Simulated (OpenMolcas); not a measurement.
**MP2/ANO-RCC-VDZP (sfX2C) run of SnCl4 (tin tetrachloride)**

Aim: the energy change on altering one bond length of SnCl4 (tin tetrachloride) at MP2/ANO-RCC-VDZP (sfX2C), from 2 runs. 

The calculation is run with OpenMolcas 26.06.

**What is known from experiment.**

Photoelectron spectroscopy of the gas gives a vertical ionisation energy of 12.13 ± 0.02 eV for the 1t₁ orbital, which is a chlorine lone-pair level by symmetry, and an adiabatic value of 11.88 ± 0.05 eV [1]. The vertical energies of the deeper 2t₂ and 2a₁ orbitals are 14.29 ± 0.01 and 17.36 ± 0.05 eV [1]. The vertical values correspond to a cation held at the geometry of the neutral molecule, the adiabatic one to a relaxed cation.

Vibrational spectroscopy of the gas places the symmetric stretch ν₁ (A₁) at 369.1 cm⁻¹ and the antisymmetric stretch ν₃ (F₂) at 408.2 cm⁻¹, with the bends ν₂ (E) at 95.2 cm⁻¹ and ν₄ (F₂) at 126.1 cm⁻¹ [4]. Anharmonicity puts observed stretching fundamentals slightly below harmonic wavenumbers. The choice of chlorine isotope matters more: only chlorine moves in ν₁, so replacing all ³⁵Cl by ³⁷Cl lowers it by about 10 cm⁻¹.

Gas-phase structural work gives an Sn–Cl bond length of 2.281 Å [2], which fixes the whole geometry of the tetrahedral molecule. Vibrational averaging tends to make a measured bond length slightly longer than the equilibrium distance found by minimising the energy.

Compiled thermochemistry gives a standard enthalpy of formation from the elements of −471.5 kJ/mol [3]. This refers to the gaseous molecule and not to the liquid, the usual form of the compound at room temperature, whose enthalpy of formation is more negative.

Sources

[1] a printed reference work, on photoelectron ionization energies of small inorganic molecules
[2] a printed reference work, on bond lengths and angles of gas-phase molecules
[3] a printed reference work, on standard thermochemical data of inorganic compounds
[4] a printed reference work, on vibrational frequencies of tetrahedral halogeno compounds

This is context; the session makes no direct comparison.

## Step 1: The molecule

SnCl4 has 5 atoms, charge 0, and is taken as a singlet. As SMILES, `[Cl][Sn]([Cl])([Cl])[Cl]`. The shape comes from GFN2-xTB, which is rough for such elements, and wasn't checked as a minimum.

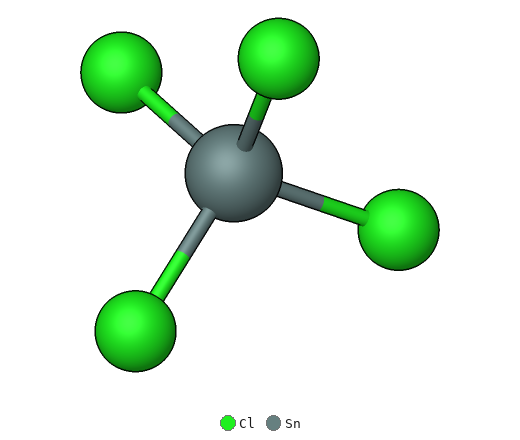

The structure, seen from a chosen angle (chlorine green, tin teal).

## Step 2: Energy and gradient at MP2/ANO-RCC-VDZP (sfX2C)

The input, job.input:

```
* Cl4Sn MP2
>>> EXPORT MOLCAS_PRINT=2

&GATEWAY
 Coord
 5
 angstrom
 Cl      -1.109120      -0.162470       2.025240
 Sn      -0.000560      -0.000790      -0.001920
 Cl       1.923730      -1.289290       0.068230
 Cl      -1.380640      -0.757650      -1.700180
 Cl       0.566590       2.210200      -0.391380
 Basis
 ANO-RCC-VDZP
 Group
 NoSym
 RX2C

&SEWARD
 Expert

&SCF
 PrOrbitals
 1 1

&MBPT2
 Frozen
 38
 Grdt

&ALASKA
```

The run is started by

```bash
export MOLCAS_MEM=1860
pymolcas job.input > job.log
```

The log of the run:

```text
--- Start Module: gateway ---
[...]
--- Stop Module: gateway /rc=_RC_ALL_IS_WELL_ ---
[...]
 ###    WARNING:  EXPERT option is ON!                                       ###
 ###############################################################################
               SEWARD will generate:
[...]
      Basis functions          115
[...]
       Convergence after  11 Iterations
[...]
::    Total SCF energy                              -8017.6026811389
[...]
      Total spin, S                                     0.0000000000
[...]
      Total electronic charge=  118.000000
      Total            charge=   -0.000000
[...]
--- Start Module: mbpt2 ---
[...]
WARNING!
Default frozen orbitals as non valence orbitals is overwritten by user input.
Default values:  38
[...]
       Reference weight ( Cref**2 )         =        0.74488
::    Total MBPT2 energy                            -8018.5688955642
[...]
      Dipole Moment (debye):
      Origin of the operator (angstrom)=   -0.0002   -0.0003   -0.0006
                   X= -7.2216E-03               Y= -3.9879E-03               Z= -1.7205E-02           Total=  1.9080E-02
      Quadrupole Moment (debye*angstrom):
[...]
      Total MBPT2 calculations                          13.03     15.21
--- Stop Module: mbpt2 /rc=_RC_ALL_IS_WELL_ ---
[...]
--- Start Module: alaska ---
[...]
 *              Molecular gradients               *
 **************************************************
  Irreducible representation: a
 ------------------------------------------------------------------------------------------
                              X                       Y                       Z
 ------------------------------------------------------------------------------------------
  CL1              -2.52240866405629E-03   -3.18645891050018E-04    4.71064089523310E-03
  SN2              -2.67503173756534E-04    1.09028510369674E-04   -3.25922451401561E-04
  CL3               4.68513914731261E-03   -3.07861995789693E-03    2.47331853677757E-04
  CL4              -3.17870572354906E-03   -1.70531255902873E-03   -3.84489720101300E-03
  CL5               1.28347841386045E-03    4.99354989766942E-03   -7.87153096217352E-04
 ------------------------------------------------------------------------------------------
--- Stop Module: alaska /rc=_RC_ALL_IS_WELL_ ---
[...]
```

It took 3.7 min on 1 thread of Arm Neoverse V1, shared host; peak memory 0.77 GiB.

## Step 3: The distorted shape at the same level

The input, job.inp:

```
>>> EXPORT MOLCAS_PRINT=2
&GATEWAY
Coord
5
angstrom
Cl      -1.676265      -2.373442       2.414697
Sn      -0.567705      -2.211762       0.387537
Cl       1.356585      -3.500262       0.457687
Cl      -1.947785      -2.968622      -1.310723
Cl       0.566590       2.210200      -0.391380
Basis=ANO-RCC-VDZP
Group=NoSym
RX2C
&SEWARD
Expert
&SCF
PrOrbitals=1 1
&MBPT2
Frozen=38
Grdt
&ALASKA
```

The run is started by

```bash
export MOLCAS_MEM=1860
pymolcas job.inp > job.log
```

The log of the run:

```text
--- Start Module: gateway ---
[...]
--- Stop Module: gateway /rc=_RC_ALL_IS_WELL_ ---
[...]
 ###    WARNING:  EXPERT option is ON!                                       ###
 ###############################################################################
               SEWARD will generate:
[...]
      Basis functions          115
[...]
       Convergence after  16 Iterations
[...]
::    Total SCF energy                              -8017.4105563730
[...]
      Total spin, S                                     0.0000000000
[...]
      Total electronic charge=  118.000000
      Total            charge=   -0.000000
[...]
--- Start Module: mbpt2 ---
[...]
WARNING!
Default frozen orbitals as non valence orbitals is overwritten by user input.
Default values:  38
[...]
       Reference weight ( Cref**2 )         =        0.68385
::    Total MBPT2 energy                            -8018.4163492876
[...]
      Dipole Moment (debye):
      Origin of the operator (angstrom)=   -0.4910   -1.9136    0.3364
                   X=  7.0447E-01               Y=  2.7729E+00               Z= -5.0068E-01           Total=  2.9045E+00
      Quadrupole Moment (debye*angstrom):
[...]
      Total MBPT2 calculations                          14.19     16.37
--- Stop Module: mbpt2 /rc=_RC_ALL_IS_WELL_ ---
[...]
--- Start Module: alaska ---
[...]
 *              Molecular gradients               *
 **************************************************
  Irreducible representation: a
 ------------------------------------------------------------------------------------------
                              X                       Y                       Z
 ------------------------------------------------------------------------------------------
  CL1               5.27202118947656E-03    4.39199216722352E-03   -8.48702822360536E-03
  SN2              -7.12569258908857E-03   -2.66563316375183E-02    4.56773159355084E-03
  CL3              -6.27068008773790E-03    8.64747610475902E-03   -8.84314830041699E-04
  CL4               6.37225257155194E-03    6.78728145437191E-03    6.00326283128538E-03
  CL5               1.75209891573314E-03    6.82958191123006E-03   -1.19965137135614E-03
 ------------------------------------------------------------------------------------------
--- Stop Module: alaska /rc=_RC_ALL_IS_WELL_ ---
[...]
```

It took 3.2 min on 1 thread of Arm Neoverse V1, shared host; peak memory 0.77 GiB.

## Step 4: Results

Level: MP2/ANO-RCC-VDZP (sfX2C), 38 core orbitals frozen.

| quantity | value |
| --- | --- |
| first shape: total energy | -8018.56890 Eh |
| first shape: dipole moment (mean-field density) | 0.02 D |
| first shape: HOMO energy (Hartree–Fock orbitals) | -13.33 eV |
| first shape: LUMO energy (Hartree–Fock orbitals) | -0.17 eV |
| first shape: HOMO–LUMO gap (Hartree–Fock orbitals) | 13.16 eV |
| first shape: correlation energy (38 core orbitals frozen) | -966.2 mEh |
| first shape: largest force on an atom | 0.289 eV/Å |
| distorted shape: total energy | -8018.41635 Eh |
| distorted shape: dipole moment (mean-field density) | 9.56 D |
| distorted shape: HOMO energy (Hartree–Fock orbitals) | -8.97 eV |
| distorted shape: LUMO energy (Hartree–Fock orbitals) | -4.83 eV |
| distorted shape: HOMO–LUMO gap (Hartree–Fock orbitals) | 4.14 eV |
| distorted shape: correlation energy (38 core orbitals frozen) | -1005.8 mEh |
| distorted shape: largest force on an atom | 1.438 eV/Å |
| energy change with the Sn2–Cl5 bond stretched from 2.316 to 4.631 Å | 4.151 eV |

What this shows: One bond (distorted shape) is far stretched, which a spin-restricted single reference describes badly; perturbation theory on it can break down and give far too much correlation. With the Sn2–Cl5 bond stretched from 2.316 to 4.631 Å the energy rises by 4.15 eV (96 kcal/mol). The first shape isn't relaxed at this level, so the change isn't measured from a minimum. A restricted reference can't describe the breaking bond well at this length. The largest force (first shape) is 0.29 eV/Å: the shape isn't a stationary point for this species at this level. Mulliken charges (distorted shape) of the mean-field density run from -0.54 on Cl5 to +1.44 on Sn2.
